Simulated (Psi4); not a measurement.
**SnCl4 (SMILES [Cl][Sn]([Cl])([Cl])[Cl]) at M06-L/def2-SVP (core potential, ints tolerance 1e-08, sweep point 4)**

Aim: the vertical electron affinity of SnCl4 at M06-L/def2-SVP (core potential, ints tolerance 1e-08, sweep point 4), from 2 runs. 

Program for the calculation: Psi4 1.11.

4 further runs of the same task are left out: 4 set aside as unsound or not needed. Runs told in other sessions of the task aren't counted.

**Experimental background.**

Photoelectron spectroscopy of the gas gives a vertical ionisation energy of 12.13 ± 0.02 eV for the 1t₁ orbital, which is a chlorine lone-pair level by symmetry, and an adiabatic value of 11.88 ± 0.05 eV [1]. The vertical energies of the deeper 2t₂ and 2a₁ orbitals are 14.29 ± 0.01 and 17.36 ± 0.05 eV [1]. The vertical values correspond to a cation held at the geometry of the neutral molecule, the adiabatic one to a relaxed cation.

Vibrational spectroscopy of the gas places the symmetric stretch ν₁ (A₁) at 369.1 cm⁻¹ and the antisymmetric stretch ν₃ (F₂) at 408.2 cm⁻¹, with the bends ν₂ (E) at 95.2 cm⁻¹ and ν₄ (F₂) at 126.1 cm⁻¹ [4]. Anharmonicity puts observed stretching fundamentals slightly below harmonic wavenumbers. The choice of chlorine isotope matters more: only chlorine moves in ν₁, so replacing all ³⁵Cl by ³⁷Cl lowers it by about 10 cm⁻¹.

Gas-phase structural work gives an Sn–Cl bond length of 2.281 Å [2], which fixes the whole geometry of the tetrahedral molecule. Vibrational averaging tends to make a measured bond length slightly longer than the equilibrium distance found by minimising the energy.

Compiled thermochemistry gives a standard enthalpy of formation from the elements of −471.5 kJ/mol [3]. This refers to the gaseous molecule and not to the liquid, the usual form of the compound at room temperature, whose enthalpy of formation is more negative.

Sources

[1] a printed reference work, on photoelectron ionization energies of small inorganic molecules
[2] a printed reference work, on bond lengths and angles of gas-phase molecules
[3] a printed reference work, on standard thermochemical data of inorganic compounds
[4] a printed reference work, on vibrational frequencies of tetrahedral halogeno compounds

The runs below aren't set against these values.

### 1 The molecule

SnCl4: 5 atoms, total charge 0, spin state singlet. As SMILES, `[Cl][Sn]([Cl])([Cl])[Cl]`. The coordinates come from a PBE0-D4/def2-TZVP relaxation.

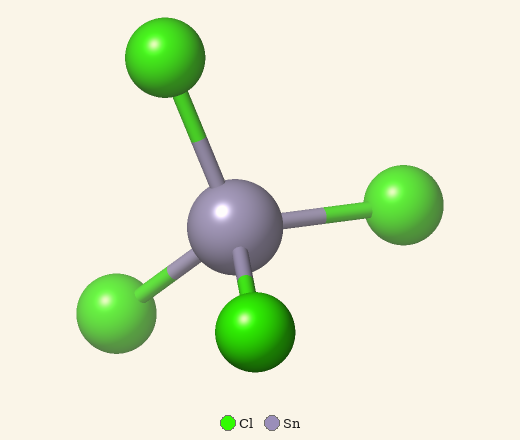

The structure, seen from a chosen angle (chlorine green, tin purple).

### 2 A single-point energy at M06-L/def2-SVP (core potential, ints tolerance 1e-08, sweep point 4)

Input file calc.py:

```python
import psi4

psi4.set_memory(1600000000)
psi4.set_num_threads(1)
psi4.core.set_output_file('run.log', False)

molecule = psi4.geometry("""
0 1
Cl    -1.096620    -0.161700     2.000940
Sn    -0.000010     0.000000    -0.000030
Cl     1.898840    -1.273760     0.066050
Cl    -1.361990    -0.748170    -1.678550
Cl     0.559780     2.183620    -0.388420
symmetry c1
""")

options = {'basis': 'def2-SVP', 'puream': True, 'scf_type': 'direct', 'dft_radial_points': 99, 'dft_spherical_points': 590, 'ints_tolerance': 1e-08, 'maxiter': 60}
psi4.set_options(options)

E, wfn = psi4.energy("M06-L", molecule=molecule, return_wfn=True)
print('E =', round(E, 9))
```

Launch:

```bash
$ python calc.py
```

run.log:

```text
[...]
    !!!  WARNING: ECP capability is in beta. Please check occupations closely.  !!!
[...]
  Running in c1 symmetry.
[...]
  Nuclear repulsion =  591.733398551291884
[...]
  Multiplicity = 1
[...]
  Nalpha       = 45
  Nbeta        = 45
[...]
    Number of basis functions: 98
[...]
   @DF-RKS iter   1: -2054.79457486138290   -9.82396e-01   4.28055e-03 DIIS/ADIIS
[...]
   @RKS iter   9: -2054.87297337149039   -5.27962e-10   8.48423e-08 DIIS
[...]
    Orbital Energies [Eh]
    ---------------------
    Doubly Occupied:
       1A   -101.164417     2A   -101.164344     3A   -101.164337
       4A   -101.164330     5A     -9.433816     6A     -9.433805
       7A     -9.433797     8A     -9.433790     9A     -7.144941
      10A     -7.144934    11A     -7.144926    12A     -7.144920
      13A     -7.136852    14A     -7.136849    15A     -7.136845
      16A     -7.136839    17A     -7.136835    18A     -7.136831
      19A     -7.136827    20A     -7.136824    21A     -5.129790
      22A     -3.482704    23A     -3.482703    24A     -3.482703
      25A     -1.089189    26A     -1.089187    27A     -1.089186
      28A     -1.083746    29A     -1.083745    30A     -0.828498
      31A     -0.796873    32A     -0.796863    33A     -0.796856
      34A     -0.508566    35A     -0.397201    36A     -0.397194
[...]
  @RKS Final Energy: -2054.87297337149039
   => Energetics <=
    Nuclear Repulsion Energy =            591.7333985512918844
    One-Electron Energy =               -4097.1815725113465305
    Two-Electron Energy =                1582.0442911776808614
    DFT Exchange-Correlation Energy =    -131.4690905891164050
    Empirical Dispersion Energy =           0.0000000000000000
    VV10 Nonlocal Energy =                  0.0000000000000000
    Total Energy =                      -2054.8729733714903887
[...]
 Multipole Moments:
 ------------------------------------------------------------------------------------
     Multipole            Electronic (a.u.)      Nuclear  (a.u.)        Total (a.u.)
 ------------------------------------------------------------------------------------
 L = 1.  Multiply by 2.5417464519 to convert [e a0] to [Debye]
 Dipole X            :         -0.0006391            0.0004616           -0.0001775
 Dipole Y            :          0.0000571           -0.0000923           -0.0000352
 Dipole Z            :         -0.0014038            0.0012924           -0.0001114
 Magnitude           :                                                    0.0002125
[...]
```

On the terminal:

```text
E = -2054.872973371
```

Run time: 28 s. Hardware: 1 thread of Intel Xeon Platinum 8259CL at 2.50GHz (Skylake/Cascade Lake), shared host; peak memory 0.88 GiB.

### 3 The doublet anion at the same level

Input file cl4sn.py:

```python
import psi4

psi4.set_memory('1600 MB')
psi4.set_num_threads(1)
psi4.set_output_file('psi4.out', False)

molecule = psi4.geometry("""
-1 2
Cl    -1.096620    -0.161700     2.000940
Sn    -0.000010     0.000000    -0.000030
Cl     1.898840    -1.273760     0.066050
Cl    -1.361990    -0.748170    -1.678550
Cl     0.559780     2.183620    -0.388420
symmetry c1
""")

psi4.set_options({
    'basis': 'def2-SVP',
    'reference': 'uks',
    'puream': True,
    'scf_type': 'direct',
    'dft_radial_points': 99,
    'dft_spherical_points': 590,
    'ints_tolerance': 1e-08,
    'maxiter': 100,
})

e_tot, wfn = psi4.energy('m06-l', return_wfn=True)
print(f'total energy {e_tot:.8f} hartree = {e_tot * 27.211386:.5f} eV')
```

Launch:

```bash
$ python cl4sn.py
```

psi4.out:

```text
[...]
    !!!  WARNING: ECP capability is in beta. Please check occupations closely.  !!!
[...]
  Running in c1 symmetry.
[...]
  Nuclear repulsion =  591.733398551291884
[...]
  Multiplicity = 2
[...]
  Nalpha       = 46
  Nbeta        = 45
[...]
    Number of basis functions: 98
[...]
   @DF-UKS iter   1: -2054.75338812426480   -9.41210e-01   5.82941e-03 ADIIS/DIIS
[...]
   @UKS iter  10: -2054.91182459808169   -4.04725e-10   8.80480e-08 DIIS
[...]
   @S^2 Observed:                7.509857089E-01
[...]
    Orbital Energies [Eh]
    ---------------------
    Alpha Occupied:
       1A   -100.942204     2A   -100.942132     3A   -100.942123
       4A   -100.942120     5A     -9.213460     6A     -9.213445
       7A     -9.213438     8A     -9.213436     9A     -6.923315
      10A     -6.923302    11A     -6.923296    12A     -6.923295
      13A     -6.917607    14A     -6.917604    15A     -6.917596
      16A     -6.917590    17A     -6.917588    18A     -6.917584
      19A     -6.917582    20A     -6.917581    21A     -4.872604
      22A     -3.226099    23A     -3.226097    24A     -3.226097
      25A     -0.837147    26A     -0.837145    27A     -0.837144
      28A     -0.831511    29A     -0.831509    30A     -0.617824
      31A     -0.588847    32A     -0.588837    33A     -0.588830
      34A     -0.297806    35A     -0.189501    36A     -0.189495
[...]
  @UKS Final Energy: -2054.91182459808169
   => Energetics <=
    Nuclear Repulsion Energy =            591.7333985512918844
    One-Electron Energy =               -4117.1558329645076810
    Two-Electron Energy =                1602.3920991701229468
    DFT Exchange-Correlation Energy =    -131.8814893549889291
    Empirical Dispersion Energy =           0.0000000000000000
    VV10 Nonlocal Energy =                  0.0000000000000000
    Total Energy =                      -2054.9118245980816937
  UHF NO Occupations:
  HONO-2 :   44  A 1.9999225
  HONO-1 :   45  A 1.9999224
[...]
 Multipole Moments:
 ------------------------------------------------------------------------------------
     Multipole            Electronic (a.u.)      Nuclear  (a.u.)        Total (a.u.)
 ------------------------------------------------------------------------------------
 L = 1.  Multiply by 2.5417464519 to convert [e a0] to [Debye]
 Dipole X            :         -0.0006303            0.0004616           -0.0001687
 Dipole Y            :          0.0000102           -0.0000923           -0.0000821
 Dipole Z            :         -0.0014630            0.0012924           -0.0001706
 Magnitude           :                                                    0.0002536
[...]
```

The script printed:

```text
total energy -2054.91182460 hartree = -55916.99886 eV
```

Wall time 42 s (1 thread of Intel Xeon Platinum 8259CL at 2.50GHz (Skylake/Cascade Lake), shared host); peak memory 0.88 GiB.

### 4 Outcome

Level: M06-L/def2-SVP (core potential, ints tolerance 1e-08, sweep point 4).

| quantity | value |
| --- | --- |
| singlet SnCl4: total energy | -2054.87297 Eh |
| singlet SnCl4: dipole moment | 0.00 D |
| singlet SnCl4: HOMO energy | -8.58 eV |
| singlet SnCl4: LUMO energy | -3.83 eV |
| singlet SnCl4: HOMO–LUMO gap | 4.76 eV |
| doublet anion: total energy | -2054.91182 Eh |
| doublet anion: HOMO energy (highest over α and β) | 1.72 eV |
| doublet anion: LUMO energy (lowest over α and β) | 2.32 eV |
| doublet anion: ⟨S²⟩ | 0.751 |
| vertical electron affinity (to the doublet anion) | 1.057 eV |

**Reading.** At fixed nuclei the extra electron is bound by 1.06 eV (24 kcal/mol). The basis has no diffuse functions, so the error can be as large as this value. The HOMO (doublet anion) lies at positive energy, 1.72 eV, from the functional's self-interaction, a short basis or an electron that isn't bound; only total energies against the neutral tell.
